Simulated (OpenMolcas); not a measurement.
**doublet NClO+: levels of theory compared**

We compute a comparison of 5 runs (UB3LYP/6-31G*, UB3LYP/cc-pVTZ, UBHLYP/cc-pVTZ, UBLYP/cc-pVTZ, UTPSS/cc-pVTZ) of doublet NClO+. 

Program for the calculation: OpenMolcas 26.06.

**Experimental background.**

Nitrosyl chloride is a bent triatomic molecule in which nitrogen is the central atom, bonded to oxygen and to chlorine. The properties below refer to the gas and are compiled values from reference works.

The Cl–N–O angle is 113.3° in the r0 structure, which is an effective geometry for the ground vibrational level [6]. The rotational constants of that level are A0 = 2.849 cm⁻¹, B0 = 0.191 cm⁻¹ and C0 = 0.179 cm⁻¹ [6]. Since B0 and C0 differ by only 0.012 cm⁻¹ while A0 is some fifteen times larger, the molecule is a near-prolate asymmetric top. Its total dipole moment is 1.9 D [5], and its first ionisation energy is 10.87 ± 0.01 eV [4].

The enthalpy of formation of the gas from the elements is 51.71 kJ/mol at 298.15 K [1]; a second work lists the standard value as 51.7 kJ/mol [3]. For the ideal gas at 0 K it is 12.83 ± 0.2 kcal/mol [2], or about 54 kJ/mol. The difference of about 2 kJ/mol between the two temperatures is in line with the heat contents involved, as the elements together take up slightly more heat on warming than the compound does. Zero-point motion makes the 0 K enthalpy higher, by roughly 0.7 kcal/mol, than the static energy difference between the molecule and its elements.

Sources

[1] a printed reference work, on standard thermodynamic data of inorganic substances
[2] a printed reference work, on enthalpies of formation of small gas molecules
[3] a printed reference work, on standard thermodynamic properties of inorganic substances
[4] a printed reference work, on gas-phase ionization energies and ion thermochemistry of chlorine compounds
[5] a printed reference work, on dielectric and surface properties of inorganic substances
[6] a printed reference work, on rotational constants and geometry of small molecules

This is context; the session makes no direct comparison.

**1. The structure to begin with**

NClO+: 3 atoms, total charge +1, spin state doublet. SMILES of the parent species: `O=NCl`. The shape is that of a PBE0-D4/def2-TZVP optimisation. That shape belongs to the parent species and isn't relaxed for this state.

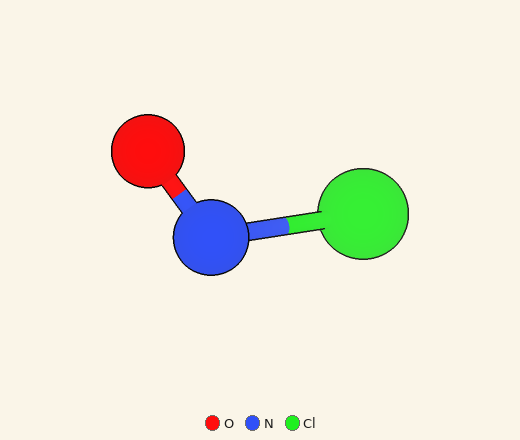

The structure, seen from a chosen angle (oxygen red, nitrogen blue, chlorine green).

**2. A single-point energy at UB3LYP/6-31G(d) (Cartesian functions) (run 1)**

File test.inp:

```
* ClNO Kohn-Sham DFT

&GATEWAY
  BasLib=$CurrDir
  Coord
  3
  angstrom
  O        1.000080      -0.338330       0.513880
  N        0.052050      -0.599550      -0.035840
  Cl      -1.052130       0.937900      -0.478040
  Basis=6-31Gs
  Group=NoSym

&SEWARD
  GridInput
  Grid=UltraFine
  End of Grid

&SCF
  UHF
  Charge=1
  Spin=2
  KSDFT=B3LYP
  Thresholds=1e-10 1e-07 1e-07 1e-05
  PrOrbitals=1 1
```

The basis set 6-31G* is read from a file made from the Basis Set Exchange's data (not shown).

Command:

```sh
$ export MOLCAS_MEM=1860
$ pymolcas test.inp > test.log
```

The program printed:

```text
--- Start Module: gateway ---
[...]
--- Stop Module: gateway /rc=_RC_ALL_IS_WELL_ ---
--- Start Module: seward ---
[...]
      Basis functions           49
--- Stop Module: seward /rc=_RC_ALL_IS_WELL_ ---
[...]
--- Start Module: scf ---
[...]
       Convergence after  28 Iterations
[...]
::    Total KS-DFT energy                            -589.6671199248
[...]
      Total spin, S                                     0.5085021046
[...]
      Total electronic charge=   31.000000
      Total            charge=    1.000000
[...]
      Dipole Moment (debye):
      Origin of the operator (angstrom)=   -0.3089    0.2923   -0.1385
                   X=  9.4469E-01               Y= -8.6992E-01               Z=  4.2624E-01           Total=  1.3531E+00
      Center of Charge (angstrom)
[...]
--- Stop Module: scf /rc=_RC_ALL_IS_WELL_ ---
[...]
```

Run time: 23 s. Hardware: 1 thread of Intel Xeon Platinum 8259CL at 2.50GHz (Skylake/Cascade Lake), shared host; peak memory 0.38 GiB.

**3. A single-point energy at UB3LYP/cc-pVTZ (run 2)**

File mol.xyz:

```xyz
3

O      1.000080    -0.338330     0.513880
N      0.052050    -0.599550    -0.035840
Cl    -1.052130     0.937900    -0.478040
```

File run.input:

```
&gateway
baslib = $CurrDir
coord = mol.xyz
basis = cc-pVTZ
group = NoSym
&seward
gridinput
Grid=UltraFine
End of Grid
&scf
uhf
charge = 1
spin = 2
ksdft = B3LYP
thresholds = 1e-10 1e-07 1e-07 1e-05
prorbitals = 1 2
```

The basis set cc-pVTZ is read from a file made from the Basis Set Exchange's data (not shown).

Command:

```sh
$ export MOLCAS_MEM=1860
$ pymolcas run.input > run.log
```

The program printed:

```text
--- Start Module: gateway ---
[...]
--- Stop Module: gateway /rc=_RC_ALL_IS_WELL_ ---
--- Start Module: seward ---
[...]
      Basis functions           94
--- Stop Module: seward /rc=_RC_ALL_IS_WELL_ ---
[...]
--- Start Module: scf ---
[...]
       Convergence after  30 Iterations
[...]
::    Total KS-DFT energy                            -589.7597304783
[...]
      Total spin, S                                     0.5096165962
[...]
      Total electronic charge=   31.000000
      Total            charge=    1.000000
[...]
      Dipole Moment (debye):
      Origin of the operator (angstrom)=   -0.3089    0.2923   -0.1385
                   X=  9.0045E-01               Y= -8.8234E-01               Z=  4.0056E-01           Total=  1.3228E+00
      Center of Charge (angstrom)
[...]
--- Stop Module: scf /rc=_RC_ALL_IS_WELL_ ---
[...]
```

Run time: 65 s. Hardware: 1 thread of Intel Xeon Platinum 8259CL at 2.50GHz (Skylake/Cascade Lake), shared host; peak memory 0.52 GiB.

**4. The energy at UBHLYP/cc-pVTZ (run 3)**

File run.input:

```
* ClNO Kohn-Sham DFT
&gateway
baslib=$CurrDir
coord
3
bohr
O      1.88987730    -0.63935104     0.97109246
N      0.09836024    -1.13298530    -0.06772778
Cl    -1.98823755     1.77237413    -0.90336468
basis=cc-pVTZ
group=NoSym
&seward
gridinput
Grid=UltraFine
End of Grid
&scf
uhf
charge=1
spin=2
ksdft=HYB_GGA_XC_BHANDHLYP
thresholds=1e-10 1e-07 1e-07 1e-05
prorbitals=1 1
```

The basis set cc-pVTZ is read from a file made from the Basis Set Exchange's data (not shown).

Command:

```sh
$ export MOLCAS_MEM=1860
$ pymolcas run.input > run.log
```

The program printed:

```text
--- Start Module: gateway ---
[...]
--- Stop Module: gateway /rc=_RC_ALL_IS_WELL_ ---
--- Start Module: seward ---
[...]
      Basis functions           94
--- Stop Module: seward /rc=_RC_ALL_IS_WELL_ ---
[...]
--- Start Module: scf ---
[...]
       Convergence after  29 Iterations
[...]
::    Total KS-DFT energy                            -589.6639736328
[...]
      Total spin, S                                     0.5245708816
[...]
      Total electronic charge=   31.000000
      Total            charge=    1.000000
[...]
      Dipole Moment (debye):
      Origin of the operator (angstrom)=   -0.3089    0.2923   -0.1385
                   X=  1.0267E+00               Y= -1.0705E+00               Z=  4.4981E-01           Total=  1.5500E+00
      Center of Charge (angstrom)
[...]
--- Stop Module: scf /rc=_RC_ALL_IS_WELL_ ---
[...]
```

Run time: 62 s. Hardware: 1 thread of Intel Xeon Platinum 8259CL at 2.50GHz (Skylake/Cascade Lake), shared host; peak memory 0.52 GiB.

Run 4 isn't shown in full; the table further down has it.

**5. The energy at UTPSS/cc-pVTZ (run 5)**

File coord.xyz:

```xyz
3

O      1.000080    -0.338330     0.513880
N      0.052050    -0.599550    -0.035840
Cl    -1.052130     0.937900    -0.478040
```

File test.inp:

```
&gateway
  baslib=$CurrDir
  coord=coord.xyz
  basis=cc-pVTZ
  group=NoSym

&seward
  gridinput
  Grid=UltraFine
  End of Grid

&scf
  uhf
  charge=1
  spin=2
  ksdft=2
  1.0 MGGA_X_TPSS
  1.0 MGGA_C_TPSS
  thresholds=1e-10 1e-07 1e-07 1e-05
  prorbitals=1 2
```

The basis set cc-pVTZ is read from a file made from the Basis Set Exchange's data (not shown).

Command:

```sh
$ export MOLCAS_MEM=1860
$ pymolcas test.inp > test.log
```

The program printed:

```text
--- Start Module: gateway ---
[...]
--- Stop Module: gateway /rc=_RC_ALL_IS_WELL_ ---
--- Start Module: seward ---
[...]
      Basis functions           94
--- Stop Module: seward /rc=_RC_ALL_IS_WELL_ ---
[...]
--- Start Module: scf ---
[...]
       Convergence after  32 Iterations
[...]
::    Total KS-DFT energy                            -589.8007697811
[...]
      Total spin, S                                     0.5051942401
[...]
      Total electronic charge=   31.000000
      Total            charge=    1.000000
[...]
      Dipole Moment (debye):
      Origin of the operator (angstrom)=   -0.3089    0.2923   -0.1385
                   X=  8.7858E-01               Y= -8.0843E-01               Z=  3.9647E-01           Total=  1.2580E+00
      Center of Charge (angstrom)
[...]
--- Stop Module: scf /rc=_RC_ALL_IS_WELL_ ---
[...]
```

Run time: 1.9 min. Hardware: 1 thread of Intel Xeon Platinum 8259CL at 2.50GHz (Skylake/Cascade Lake), shared host; peak memory 0.52 GiB.

**6. The series**

```tsv
run	level	Cartesian functions	energy (Eh)	HOMO energy (eV)	LUMO energy (eV)	⟨S²⟩	wall time
1	UB3LYP/6-31G* (Cartesian functions)	yes	-589.667120	-16.80	-14.41	0.767	23 s
2	UB3LYP/cc-pVTZ	no	-589.759730	-16.78	-14.31	0.769	65 s
3	UBHLYP/cc-pVTZ	no	-589.663974	-18.36	-12.65	0.800	62 s
4	UBLYP/cc-pVTZ	no	-589.756192	-15.55	-15.04	0.756	67 s
5	UTPSS/cc-pVTZ	no	-589.800770	-15.77	-15.02	0.760	1.9 min
```

**7. Summary of results**

| quantity | value |
| --- | --- |
| run 5: total energy | -589.80077 Eh |
| run 5: HOMO energy (highest over α and β) | -15.77 eV |
| run 5: LUMO energy (lowest over α and β) | -15.02 eV |
| run 5: ⟨S²⟩ | 0.760 |

**Reading.** Totals of different functionals can't be ranked against each other. All runs together took 5.5 min, the longest 1.9 min.
